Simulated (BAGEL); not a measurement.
# GeCl2 (SMILES Cl[Ge]Cl) at FCI/STO-3G (density fitting with cc-pvqz-jkfit)

Aim: the energy change on altering one bond length of GeCl2 at FCI/STO-3G (density fitting with cc-pvqz-jkfit), from 2 runs. 

The results are computed with BAGEL 1.2.2.

1 further run of the same task is left out (set aside as unsound or not needed).

**Experimental background.**

The values below come from reference works and concern the single bent molecule, in the gas except where a matrix is named.

Gas electron diffraction gives a Ge–Cl bond length of 2.183 Å and a Cl–Ge–Cl angle of 100.3° [2]. Both are thermal averages. Vibrational averaging makes the diffraction distance longer than the equilibrium distance r_e, by roughly 0.01 Å here, so it does not allow a direct test of r_e at the level of thousandths of an ångström.

For the ¹A₁ ground state in the gas, the symmetric stretch ν₁ is 391 cm⁻¹ and the bend ν₂ is 159 cm⁻¹ [3]. Raman spectra of the molecule isolated in solid N₂ at 5 K give ν₁ = 390 cm⁻¹ and ν₃ = 362 cm⁻¹ [4]. The ν₃ value thus belongs to a molecule perturbed by its host and is a looser guide to the free one.

The origin T₀₀ of the transition from ¹A₁ to the triplet ³B₁ lies at 22315.0 cm⁻¹ [3]. It connects vibrational ground levels, so its counterpart is an adiabatic singlet–triplet separation with zero-point energies included, not a vertical excitation.

The enthalpy of formation of the gas from the elements at 298 K is −171 ± 5 kJ/mol [1], which allows a check on energies only to within that margin.

Sources

[1] a printed reference work, on enthalpies of formation of free radicals
[2] a printed reference work, on gas-phase molecular structures, bond lengths and angles
[3] a printed reference work, on spectroscopy of triatomic heavy carbene analogs
[4] a printed reference work, on Raman vibrational frequencies of matrix-isolated small molecules

The runs below aren't set against these values.

### Step 1. The molecule

GeCl2 has 3 atoms, charge 0, and is taken as a singlet. As SMILES, `Cl[Ge]Cl`. The coordinates come from a PBE0-D4/def2-TZVP relaxation.

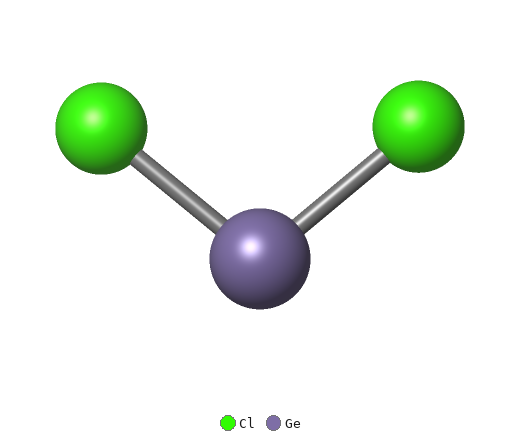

The structure, seen from a chosen angle (chlorine green, germanium purple).

### Step 2. A single-point energy at FCI/STO-3G (density fitting with cc-pvqz-jkfit)

File fci.json:

```json
{ "bagel" : [

{
  "title" : "molecule",
  "basis" : "sto-3g",
  "df_basis" : "cc-pvqz-jkfit",
  "angstrom" : "true",
  "geometry" : [
    { "atom" : "Cl", "xyz" : [   -0.065420,   -1.681680,    0.422740 ] },
    { "atom" : "Ge", "xyz" : [   -0.421210,    0.067170,   -0.832020 ] },
    { "atom" : "Cl", "xyz" : [    0.486630,    1.614500,    0.409270 ] }
  ]
},
{
  "title" : "hf"
},
{
  "title" : "fci",
  "nstate" : 1,
  "ncore" : 19
}

]}
```

Command:

```
$ BAGEL_NUM_THREADS=1 BAGEL fci.json > fci.out
```

The log of the run:

```text
* using 1 threads per process

  ===============================================================
  ===============================================================

  *** Geometry ***

  { "atom" : "Cl", "xyz" : [     -0.123626,     -3.177915,      0.798863 ] },
  { "atom" : "Ge", "xyz" : [     -0.795972,      0.126933,     -1.572290 ] },
  { "atom" : "Cl", "xyz" : [      0.919597,      3.050963,      0.773408 ] },

  Number of auxiliary basis functions:      514

  Since a DF basis is specified, we compute 2- and 3-index integrals:
    o Being stored without compression. Storage requirement is 0.005 GB

  Number of basis functions:       36
  Number of electrons      :       66

    * METHOD: MOLECULE                             0.21

  *** RHF ***

  === Nuclear Repulsion ===
   309.6694478772

      * DIIS with orbital gradients will be used.

  === RHF iteration (sto-3g) ===
      0      -2960.93415968          0.00839336           0.06
      1      -2960.99498074          0.00138940           0.04
      2      -2960.99641430          0.00040111           0.04
      3      -2960.99665122          0.00006844           0.05
      4      -2960.99665656          0.00001479           0.04
      5      -2960.99665679          0.00000300           0.04
      6      -2960.99665680          0.00000065           0.04
      7      -2960.99665680          0.00000020           0.04
      8      -2960.99665680          0.00000006           0.04
      9      -2960.99665680          0.00000001           0.04
     10      -2960.99665680          0.00000000           0.04
    * SCF iteration converged.

    * Permanent dipole moment:
           (    0.527961,    -0.084291,     1.042912) a.u.

    * METHOD: HF                                   0.60

  ---------------------------
        FCI calculation
  ---------------------------

  Performs exactly the same way as Knowles & Handy 1984 CPL

  o alpha-beta strings
      length:          1360
  o size of the space
      determinant space:  462400
      spin-adapted space: 138720

  o single displacement lists (alpha)
      length:         38080
  o single displacement lists (beta)
      length:         38080

     guess   0:   closed 11111111111111...    open .................

  === FCI iteration ===

      0  0     -2960.99665680     3.34e-04      2.15
      1  0     -2961.04215436     1.49e-04      2.23
      2  0     -2961.04800973     6.49e-05      2.21
      3  0     -2961.04904251     2.98e-05      2.18
      4  0     -2961.04920300     1.29e-05      2.12
      5  0     -2961.04923607     5.53e-06      2.10
      6  0     -2961.04924194     2.45e-06      2.15
      7  0     -2961.04924318     8.97e-07      2.14
      8  0     -2961.04924333     3.66e-07      2.14
      9  0     -2961.04924336     1.31e-07      2.31
     10  0     -2961.04924336     5.26e-08      2.39
     11  0     -2961.04924336     2.32e-08      2.51
     12  0     -2961.04924336     9.64e-09      2.59
     13  0     -2961.04924336     3.96e-09      2.45
     14  0     -2961.04924336     1.50e-09      2.33
     15  0     -2961.04924336     5.37e-10      2.44
     16  0     -2961.04924336     2.03e-10      2.49
     17  0 *   -2961.04924336     8.05e-11      2.25

     * ci vector, state   0, <S^2> = 0.0000
       22222222222222...     0.9667446110
       2222222222222.2..    -0.0869872338
       2222222222222..2.    -0.0738198754
       2222222a22222b2..    -0.0558946241
       2222222b22222a2..    -0.0558946241
       2222222.2222222..    -0.0502724231

    * METHOD: FCI                                 41.63

  ===============================================================
```

Run time: 43 s. Hardware: 1 thread of AMD EPYC 7R43 (Zen 3), shared host; peak memory 1.3 GiB.

### Step 3. The distorted shape

File input.json:

```json
{ "bagel": [

{
  "title": "molecule",
  "basis": "sto-3g",
  "df_basis": "cc-pvqz-jkfit",
  "angstrom": true,
  "geometry": [
    { "atom": "Cl", "xyz": [    0.219208,   -3.080741,    1.426534 ] },
    { "atom": "Ge", "xyz": [   -0.421210,    0.067170,   -0.832020 ] },
    { "atom": "Cl", "xyz": [    0.486630,    1.614500,    0.409270 ] }
  ]
},
{
  "title": "hf"
},
{
  "title": "fci",
  "nstate": 1,
  "ncore": 19
}

]}
```

Command:

```
$ BAGEL_NUM_THREADS=1 BAGEL input.json > input.out
```

The log of the run:

```text
* using 1 threads per process

  ===============================================================
  ===============================================================

  *** Geometry ***

  { "atom" : "Cl", "xyz" : [      0.414243,     -5.821757,      2.695759 ] },
  { "atom" : "Ge", "xyz" : [     -0.795972,      0.126933,     -1.572290 ] },
  { "atom" : "Cl", "xyz" : [      0.919597,      3.050963,      0.773408 ] },

  Number of auxiliary basis functions:      514

  Since a DF basis is specified, we compute 2- and 3-index integrals:
    o Being stored without compression. Storage requirement is 0.005 GB

  Number of basis functions:       36
  Number of electrons      :       66

    * METHOD: MOLECULE                             0.23

  *** RHF ***

  === Nuclear Repulsion ===
   237.0488985586

      * DIIS with orbital gradients will be used.

  === RHF iteration (sto-3g) ===
      0      -2960.69700949          0.00806481           0.05
      1      -2959.46664355          0.04749663           0.05
      2      -2960.76955646          0.00238874           0.05
      3      -2960.78185406          0.00112201           0.05
      4      -2960.78473571          0.00057281           0.06
      5      -2960.78595928          0.00026226           0.05
      6      -2960.78606642          0.00016774           0.05
      7      -2960.78611026          0.00003953           0.06
      8      -2960.78611390          0.00001542           0.05
      9      -2960.78611436          0.00000416           0.05
     10      -2960.78611440          0.00000052           0.05
     11      -2960.78611440          0.00000039           0.05
     12      -2960.78611441          0.00000025           0.05
     13      -2960.78611441          0.00000009           0.05
     14      -2960.78611441          0.00000002           0.05
     15      -2960.78611441          0.00000000           0.05
    * SCF iteration converged.

    * Permanent dipole moment:
           (    1.007640,    -3.201923,     2.982444) a.u.

    * METHOD: HF                                   0.95

  ---------------------------
        FCI calculation
  ---------------------------

  Performs exactly the same way as Knowles & Handy 1984 CPL

  o alpha-beta strings
      length:          1360
  o size of the space
      determinant space:  462400
      spin-adapted space: 138720

  o single displacement lists (alpha)
      length:         38080
  o single displacement lists (beta)
      length:         38080

     guess   0:   closed 11111111111111...    open .................

  === FCI iteration ===

      0  0     -2960.78611441     3.45e-04      2.88
      1  0     -2960.85010008     1.97e-04      2.67
      2  0     -2960.87271275     1.52e-04      2.38
      3  0     -2960.88761146     1.30e-04      2.29
      4  0     -2960.89386416     8.14e-05      2.62
      5  0     -2960.89583488     3.96e-05      2.56
      6  0     -2960.89617438     1.66e-05      2.42
      7  0     -2960.89624933     6.78e-06      2.29
      8  0     -2960.89626568     3.48e-06      2.23
      9  0     -2960.89627024     2.91e-06      2.27
     10  0     -2960.89627947     5.65e-06      2.33
     11  0     -2960.89630740     9.64e-06      2.32
     12  0     -2960.89635881     1.04e-05      2.36
     13  0     -2960.89639534     6.70e-06      2.38
     14  0     -2960.89640949     3.74e-06      2.10
     15  0     -2960.89641370     1.87e-06      2.04
     16  0     -2960.89641461     8.81e-07      2.03
     17  0     -2960.89641480     4.06e-07      2.15
     18  0     -2960.89641484     2.00e-07      2.23
     19  0     -2960.89641485     1.17e-07      2.15
    ** throwing out 1 trial vectors **
     20  0     -2960.89641486     9.35e-08      2.11
    ** throwing out 1 trial vectors **
     21  0     -2960.89641486     1.35e-07      2.26
    ** throwing out 1 trial vectors **
     22  0     -2960.89641488     1.60e-07      2.00
    ** throwing out 1 trial vectors **
     23  0     -2960.89641489     1.68e-07      2.29
    ** throwing out 1 trial vectors **
     24  0     -2960.89641490     1.55e-07      2.27
    ** throwing out 1 trial vectors **
     25  0     -2960.89641491     1.01e-07      2.30
    ** throwing out 1 trial vectors **
     26  0     -2960.89641491     4.91e-08      2.32
    ** throwing out 1 trial vectors **
     27  0     -2960.89641491     2.03e-08      2.23
    ** throwing out 1 trial vectors **
     28  0     -2960.89641492     8.14e-09      2.42
    ** throwing out 1 trial vectors **
     29  0     -2960.89641492     3.45e-09      2.14
    ** throwing out 1 trial vectors **
     30  0     -2960.89641492     1.66e-09      2.47
    ** throwing out 1 trial vectors **
     31  0     -2960.89641492     8.17e-10      2.44
    ** throwing out 1 trial vectors **
     32  0     -2960.89641492     4.10e-10      2.56
    ** throwing out 1 trial vectors **
     33  0     -2960.89641492     2.04e-10      2.30
    ** throwing out 1 trial vectors **
     34  0     -2960.89641492     1.01e-10      2.42
    ** throwing out 1 trial vectors **
     35  0 *   -2960.89641492     5.89e-11      2.00

     * ci vector, state   0, <S^2> = -0.0000
       22222222222222...    -0.6753873012
       2222222222222.2..     0.4419952153
       2222222222222ba..     0.3507407695
       2222222222222ab..     0.3507407695
       22222222222b22.a.    -0.1312547783
       22222222222a22.b.    -0.1312547783
       .    -0.0662052485
       .    -0.0662052485
       .    -0.0654877520
       .    -0.0654877520
       2222222222.222..2     0.0581537642

    * METHOD: FCI                                 83.74

  ===============================================================
```

Wall time 86 s (1 thread of AMD EPYC 7R43 (Zen 3), shared host); peak memory 1.3 GiB.

### Step 4. Results

At FCI/STO-3G (density fitting with cc-pvqz-jkfit), 19 core orbitals frozen:

| quantity | value |
| --- | --- |
| first shape: total energy | -2961.04924 Eh |
| distorted shape: total energy | -2960.89641 Eh |
| energy change with the Cl1–Ge2 bond stretched from 2.182 to 3.927 Å | 4.159 eV |

**Reading.** With the Cl1–Ge2 bond stretched from 2.182 to 3.927 Å the energy rises by 4.16 eV (96 kcal/mol). The first shape isn't relaxed at this level, so the change isn't measured from a minimum. The minimal basis adds a large error of its own.
